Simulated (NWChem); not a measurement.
# doublet PH+ at 3 levels

We compute a comparison of 3 runs (U-r2SCAN/cc-pVTZ, UM06-2X/cc-pVTZ, UCCSD(T)/cc-pVTZ) of doublet PH+. 

The results are computed with NWChem 7.3.0.

19 further runs of the same task are left out: 19 set aside as unsound or not needed. Runs told in other sessions of the task aren't counted.

**What is known from experiment.**

The values here are for the free PH radical in the gas phase and its deuterated form PD, all taken from reference works. For the X ³Σ⁻ ground state, an equilibrium P–H bond length of 1.422 Å is tabulated [2]. Rotational analysis of the emission bands of ³¹P²H gives r₀ = 1.429 Å in the same state and 1.461 Å in the excited A ³Π state [3], so the bond lengthens by 0.032 Å on excitation. The r₀ values are effective lengths for the lowest vibrational level and include zero-point motion, which makes them longer than the equilibrium length by roughly 0.01 Å.

The rotational constants B₀, from the electronic emission spectrum, are 8.412 cm⁻¹ (X ³Σ⁻) and 8.025 cm⁻¹ (A ³Π) for ³¹P¹H, and 4.363 and 4.175 cm⁻¹ for the same two states of ³¹P²H [3]. Deuteration nearly halves B₀ because it almost doubles the reduced mass, while the drop from X to A in both isotopologues reflects the longer bond of the excited state. These constants also refer to the lowest vibrational level, and so lie slightly below the equilibrium constants.

The harmonic frequency ωₑ of the ground state is tabulated as 2380 cm⁻¹ [2], but this is an old value, and later measurements give about 2365 cm⁻¹. The electron affinity of the neutral radical is 1.03 eV [1].

Sources

[1] a printed reference work, on molecular dipole moments, polarizabilities and electron affinities
[2] a printed reference work, on ab initio calculations of small molecule properties
[3] a printed reference work, on spectroscopic constants of diatomic molecules

The runs below aren't set against these values.

### 1 The system as given

PH+: 2 atoms, total charge +1, spin state doublet. SMILES of the parent species: `[PH]`. Geometry: relaxed at PBE0-D4/def2-TZVP. That shape belongs to the parent species and isn't relaxed for this state.

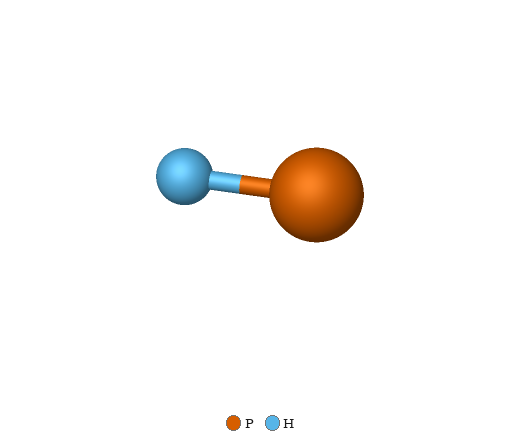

Viewed from a chosen angle; phosphorus orange, hydrogen blue.

### 2 The energy at U-r2SCAN/cc-pVTZ (run 1)

Input file run.py:

```python
from ase import Atoms
from ase.calculators.nwchem import NWChem

molecule = Atoms(['P', 'H'], positions=[
    [-0.000000, -0.000000, -0.014610],
    [0.000000, 0.000000, 1.413680],
])

calc = NWChem(
    label='hp',
    theory='dft',
    memory='2200 mb',
    basis='cc-pVTZ',
    basispar='spherical bse',
    charge=1,
    dft={'xc': 'r2scan', 'mult': '2', 'grid': 'xfine', 'convergence': 'energy 1e-08', 'iterations': '100', 'mulliken': None, 'print': 'low'},
    task='energy',
)
molecule.calc = calc

print(f"energy = {molecule.get_potential_energy():.6f} eV")
```

Command:

```
$ export ASE_NWCHEM_COMMAND="nwchem PREFIX.nwi > PREFIX.nwo"
$ python run.py
```

The program printed:

```text
energy = -9292.121601 eV
```

The calculator wrote hp.nwi:

```
title "hp"

permanent_dir hp

scratch_dir hp

start hp

geometry units angstrom nocenter noautosym noautoz
  P  -0.0000000000000000e+00 -0.0000000000000000e+00 -1.4610000000000000e-02
  H  0.0000000000000000e+00 0.0000000000000000e+00 1.4136800000000000e+00
end

charge 1

memory 2200 mb

basis spherical bse noprint
   * library cc-pVTZ
end

dft
  xc r2scan
  mult 2
  grid xfine
  convergence energy 1e-08
  iterations 100
  mulliken
  print low
end

task dft energy
```

hp.nwo:

```text
Northwest Computational Chemistry Package (NWChem) 7.3.0
             --------------------------------------------------------

           Job information
           ---------------

    nwchem branch   = 7.3.0
    use scalapack   = T
    input           = hp.nwi
    prefix          = hp.
    data base       = hp/hp.db
    status          = startup
    nproc           =        1

           Memory information
           ------------------

    heap     =     72089598 doubles =      550.0 Mbytes
    stack    =     72089595 doubles =      550.0 Mbytes
    global   =    144179200 doubles =     1100.0 Mbytes (distinct from heap & stack)
    total    =    288358393 doubles =     2200.0 Mbytes
    verify   = yes
    hardfail = no

           Directory information
           ---------------------

  0 permanent = hp
  0 scratch   = hp

                                NWChem Input Module
                                -------------------

                                        hp
                                        --

[... 21 lines left out ...]
            Nuclear Dipole moment (a.u.)
[... 53 lines left out ...]
   convergence    iter        energy       DeltaE   RMS-Dens  Diis-err    time
[... 14 lines left out ...]
         Total DFT energy =     -341.479173177938
      One electron energy =     -477.374874023247
           Coulomb energy =      153.556100028785
    Exchange-Corr. energy =      -23.217855116792
 Nuclear repulsion energy =        5.557455933316
[... 18 lines left out ...]
    Atom       Charge   Shell Charges
 -----------   ------   -------------------------------------------------------
    1 P   15     1.03   0.00  0.00 -0.00  0.02  0.00  0.00  0.11  0.65  0.24 -0.00  0.00 -0.00
    2 H    1    -0.03  -0.01 -0.02 -0.01  0.00  0.01  0.00

     -------------------------------------------
      Total Density - Lowdin Population Analysis
     -------------------------------------------

    Atom       Charge   Shell Charges
 -----------   ------   -------------------------------------------------------
    1 P   15    13.92   1.98  1.39  0.65  1.08  0.58  5.06  1.07  1.37  0.66  0.02  0.05  0.01
    2 H    1     1.08   0.24  0.46  0.23  0.01  0.13  0.01

     ------------------------------------------
      Spin Density - Lowdin Population Analysis
     ------------------------------------------

    Atom       Charge   Shell Charges
 -----------   ------   -------------------------------------------------------
    1 P   15     0.98  -0.00  0.00  0.00  0.01 -0.00  0.00  0.16  0.53  0.28  0.00  0.00 -0.00
    2 H    1     0.02  -0.01 -0.01 -0.00  0.00  0.03  0.00

     --------------------------
     Expectation value of S2:
     --------------------------
      <S2> =      0.7588 (Exact =     0.7500)

 Task  times  cpu:       20.2s     wall:       20.2s
 Total times  cpu:       20.2s     wall:       20.2s
```

Wall time 22 s (1 thread of Intel Xeon Platinum 8175M at 2.50GHz (Skylake/Cascade Lake), shared host); peak memory 0.11 GiB.

### 3 A single-point energy at UM06-2X/cc-pVTZ (run 2)

Input file hp.nw:

```
start hp
memory 2200 mb
charge 1
geometry noautosym nocenter noautoz
  P      0.000000     0.000000    -0.014610
  H      0.000000     0.000000     1.413680
end
basis spherical bse
  * library cc-pVTZ
end
dft
  xc m06-2x
  mult 2
  grid xfine
  convergence energy 1e-08
  iterations 100
  mulliken
  noprint "final vectors analysis"
end
task dft
```

Command:

```
$ nwchem hp.nw > hp.out
```

The program printed:

```text
[...]
          Wavefunction type:  spin polarized.
          No. of atoms     :     2
          No. of electrons :    15
[...]
          Charge           :     1
          Spin multiplicity:     2
[...]
          AO basis - number of functions:    48
[...]
              XC Information
              --------------
                       M06-2X Method XC Functional
                     Hartree-Fock (Exact) Exchange  0.540
                        M06-2X Exchange Functional  1.000
                      M06-2X Correlation Potential  1.000
[...]
 d= 0,ls=0.0,diis     1   -341.3763468095 -3.47D+02  9.91D-03  7.09D-01     4.0
[...]
 d= 0,ls=0.0,diis     8   -341.4946225743 -8.60D-09  6.35D-07  3.61D-10    22.1
[...]
         Total DFT energy =     -341.494622574301
      One electron energy =     -477.444479094391
           Coulomb energy =      153.628195272437
    Exchange-Corr. energy =      -23.235794685662
 Nuclear repulsion energy =        5.557455933316
[...]
      Total Density - Mulliken Population Analysis
     ---------------------------------------------
    Atom       Charge   Shell Charges
 -----------   ------   -------------------------------------------------------
    1 P   15    14.19   2.00  1.85  0.25  1.31  0.52  5.75  0.53  1.42  0.50  0.02  0.04  0.00
    2 H    1     0.81   0.24  0.47  0.08  0.01  0.02  0.00
[...]
      <S2> =      0.7538 (Exact =     0.7500)
[...]
```

Wall time 23 s (1 thread of Intel Xeon Platinum 8175M at 2.50GHz (Skylake/Cascade Lake), shared host); peak memory 0.11 GiB.

### 4 The energy at UCCSD(T)/cc-pVTZ (run 3)

Input file job.nw:

```
start job
title "HP energy"
memory stack 880 mb heap 220 mb global 1100 mb
charge 1

geometry noautosym nocenter noautoz
  P      0.000000     0.000000    -0.014610
  H      0.000000     0.000000     1.413680
end

basis "ao basis" spherical bse
  * library cc-pVTZ
end

scf
  doublet
  uhf
  thresh 1e-08
  maxiter 80
  noprint "final vectors analysis"
end

tce
  scf
  ccsd(t)
  freeze core 5
  maxiter 60
end

task tce energy
```

Command:

```
$ nwchem job.nw > job.out
```

The program printed:

```text
[...]
  functions       =    48
[...]
  wavefunction    = UHF
[...]
         Total SCF energy =   -340.942717670563
      One electron energy =   -477.338563027087
      Two electron energy =    130.838389423208
 Nuclear repulsion energy =      5.557455933316
                       Sz =      0.5000
                 Sz(Sz+1) =      0.7500
                      S^2 =      0.7666
[...]
         Wavefunction type : Unrestricted Hartree-Fock
          No. of electrons :    15
[...]
         Spin multiplicity : doublet
[...]
 CCSD total energy / hartree       =      -341.058076136172190
[...]
 CCSD[T] total energy / hartree       =      -341.061273124694651
[...]
 CCSD(T) total energy / hartree       =      -341.061190517994305
[...]
```

It took 27 s on 1 thread of Intel Xeon Platinum 8175M at 2.50GHz (Skylake/Cascade Lake), shared host; peak memory 0.23 GiB.

### 5 All runs side by side

```
run             level  integration grid  iteration cap  energy (Eh)   ⟨S²⟩  wall time
  1  U-r2SCAN/cc-pVTZ             xfine            100  -341.479173  0.759       22 s
  2   UM06-2X/cc-pVTZ             xfine            100  -341.494623  0.754       23 s
  3  UCCSD(T)/cc-pVTZ                 –             80  -341.061191  0.767       27 s
```

### 6 Results

| quantity | value |
| --- | --- |
| run 3: total energy | -341.06119 Eh |
| run 3: correlation energy (5 core orbitals frozen) | -118.5 mEh |
| run 3: (T) correction | -3.11 mEh |
| run 3: ⟨S²⟩ of the reference determinant | 0.767 |

In words: Totals of different functionals can't be ranked against each other. All runs together took 72 s, the longest 27 s.
